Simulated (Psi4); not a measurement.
# FI (iodine monofluoride): TPSSh/def2-TZVP (density fitting, core potential, sweep point 5)

Wanted: energy and forces of FI (iodine monofluoride). 

The calculation is run with Psi4 1.11.

**Experimental background.**

Q: How long is the bond?
A: Microwave spectroscopy gives an equilibrium distance rₑ of 1.9097813 ± 0.0000038 Å, a compiled value [4] that compares directly with the minimum of a calculated potential curve. An older compiled length, 1.906 Å [5], is about 0.004 Å shorter and is best set aside.

Q: How strong is the bond?
A: Reference works give a dissociation energy of 66.2 kcal/mol [6] and an experimental bond energy of 67.0 kcal/mol [7]. The calculated well depth should lie higher than a dissociation energy from the ground vibrational level by the zero-point energy, roughly 0.9 kcal/mol. Leaving out spin-orbit coupling raises the calculated bond energy by a further 7 kcal/mol or so, mainly because the free iodine atom is then not stabilised.

Q: What is the enthalpy of formation?
A: For the gas formed from the elements, compiled values are −94.8 ± 3.8 kJ/mol at 298 K [2] and a standard value of −22.86 kcal/mol [1]; these agree within the stated uncertainty. At 0 K they are −92.9 ± 3.8 kJ/mol [2] and −22.192 ± 0.9 kcal/mol [3], which are nearly identical once converted.

Q: How much energy removes an electron?
A: The compiled first ionization energy is 10.62 eV, from experimental work of 1984 [2]. Spin-orbit splitting of the cation's ²Π ground state lowers the first threshold by roughly 0.3 eV relative to a calculation without it.

Sources

[1] a printed reference work, on standard formation enthalpies of inorganic substances
[2] a printed reference work, on gas-phase ionization energies and ion formation enthalpies
[3] a printed reference work, on enthalpies of formation of small gas molecules
[4] a printed reference work, on nuclear moments and diatomic microwave bond lengths
[5] a printed reference work, on bond force constants and lengths of diatomic molecules
[6] a printed reference work, on thermodynamic properties of gaseous interhalogen compounds
[7] a printed reference work, on polar covalence and bond energies of gaseous halides

This is context; the session makes no direct comparison.

## 1. Starting point

FI has 2 atoms, charge 0, and is taken as a singlet. As SMILES, `FI`. The bond length is the measured one.

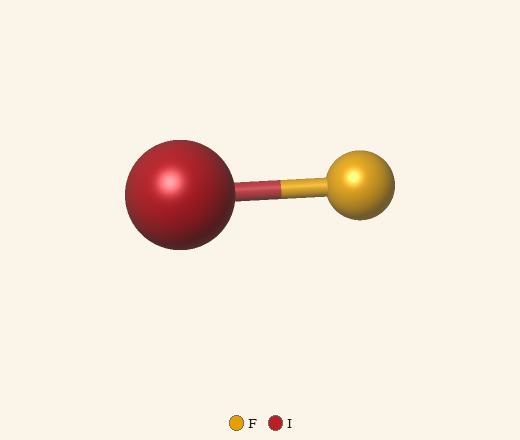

Viewed from a chosen angle; fluorine amber, iodine red.

## 2. Energy and gradient at TPSSh/def2-TZVP (density fitting, core potential, sweep point 5)

File job.dat:

```
memory 1600 mb

molecule {
  0 1
  F      0.000000     0.000000     0.000000
  I      0.000000     0.000000     1.909759
  units angstrom
  symmetry c1
}

set basis def2-TZVP
set scf_type df
set orbital_optimizer_package ooo

e_tot = gradient("tpssh")
```

Launch:

```console
$ psi4 job.dat job.out -n 1
```

job.out:

```text
Psi4 1.11 release

gradient() will perform analytic gradient computation.

   => Loading Basis Set <=

    Name: DEF2-TZVP
    Role: ORBITAL
    Keyword: BASIS

    !!!  WARNING: ECP capability is in beta. Please check occupations closely.  !!!

         ---------------------------------------------------------
                                   SCF
                              RKS Reference
                        1 Threads,   1525 MiB Core
         ---------------------------------------------------------

  ==> Geometry <==

    Molecular point group: c1
    Full point group: C_inf_v

    Geometry (in Angstrom), charge = 0, multiplicity = 1:

       Center              X                  Y                   Z               Mass
    ------------   -----------------  -----------------  -----------------  -----------------
         F            0.000000000000     0.000000000000    -1.661084178410    18.998403162730
         I            0.000000000000     0.000000000000     0.248674821590   126.904471900000

  Running in c1 symmetry.

  Rotational constants: A = ************  B =      0.27971  C =      0.27971 [cm^-1]
  Rotational constants: A = ************  B =   8385.51795  C =   8385.51795 [MHz]
  Nuclear repulsion =   62.345496159855777

  Charge       = 0
  Multiplicity = 1
  Electrons    = 34
  Nalpha       = 17
[... 77 lines left out ...]
    Weights Tolerance      =       1.00E-15
[... 57 lines left out ...]
   @DF-RKS iter   1:  -397.29962342464120   -3.97300e+02   8.62839e-03 ADIIS+DIIS
[... 2 lines left out ...]
   @DF-RKS iter   4:  -397.46177559274162   -2.14272e-03   1.04201e-03 EDIIS+DIIS
[... 2 lines left out ...]
   @DF-RKS iter   7:  -397.46419805954520   -1.81934e-06   5.24958e-06 DIIS
[... 2 lines left out ...]
   @DF-RKS iter  10:  -397.46419811291207   -6.40341e-10   4.12261e-08 DIIS
[... 2 lines left out ...]
  Energy and wave function converged.
[... 37 lines left out ...]
    Nuclear Repulsion Energy =             62.3454961598557773
[... 2 lines left out ...]
    DFT Exchange-Correlation Energy =     -29.4582433870980758
[... 2 lines left out ...]
    Total Energy =                       -397.4641981129144597
[... 16 lines left out ...]
 Dipole Z            :         17.2240737          -16.5027648            0.7213088
[... 61 lines left out ...]
  ==> DFT Potential <==

   => LibXC <=

    Version 7.1.2

   => Composite Functional: TPSSH <=

    TPSSh Hyb-GGA Exchange-Correlation Functional

    Deriv               =              1
    GGA                 =           TRUE
    Meta                =           TRUE

    Exchange Hybrid     =           TRUE
    MP2 Hybrid          =          FALSE

   => Exchange Functionals <=

    0.9000   Tao, Perdew, Staroverov & Scuseria

   => Exact (HF) Exchange <=

    0.1000               HF

   => Correlation Functionals <=

    1.0000   Tao, Perdew, Staroverov & Scuseria

   => LibXC Density Thresholds  <==

    XC_HYB_MGGA_XC_TPSSH:  1.00E-15

   => Molecular Quadrature <=

    Radial Scheme          =       TREUTLER
    Pruning Scheme         =           NONE
    Nuclear Scheme         =       TREUTLER

    Blocking Scheme        =         OCTREE
    BS radius alpha        =              1
    Pruning alpha          =              1
    Radial Points          =             75
    Spherical Points       =            302
    Total Points           =          42591
    Total Blocks           =            393
    Max Points             =            255
    Max Functions          =             80
    Weights Tolerance      =       1.00E-15

  -Total Gradient:
     Atom            X                  Y                   Z
    ------   -----------------  -----------------  -----------------
       1       -0.000000000153    -0.000000000001     0.003534898116
       2        0.000000000153     0.000000000001    -0.003567398655

	total time  =          1 seconds =       0.02 minutes

    Psi4 run time: 0:00:04.29
```

Wall time 5.1 s (1 thread of AMD EPYC 9R45 (Zen 5), shared host); peak memory 0.41 GiB.

## 3. What came out

At TPSSh/def2-TZVP (density fitting, core potential, sweep point 5):

| quantity | value |
| --- | --- |
| total energy | -397.46420 Eh |
| dipole moment | 1.83 D |
| HOMO energy | -7.41 eV |
| LUMO energy | -4.02 eV |
| HOMO–LUMO gap | 3.39 eV |
| largest force on an atom | 0.183 eV/Å |
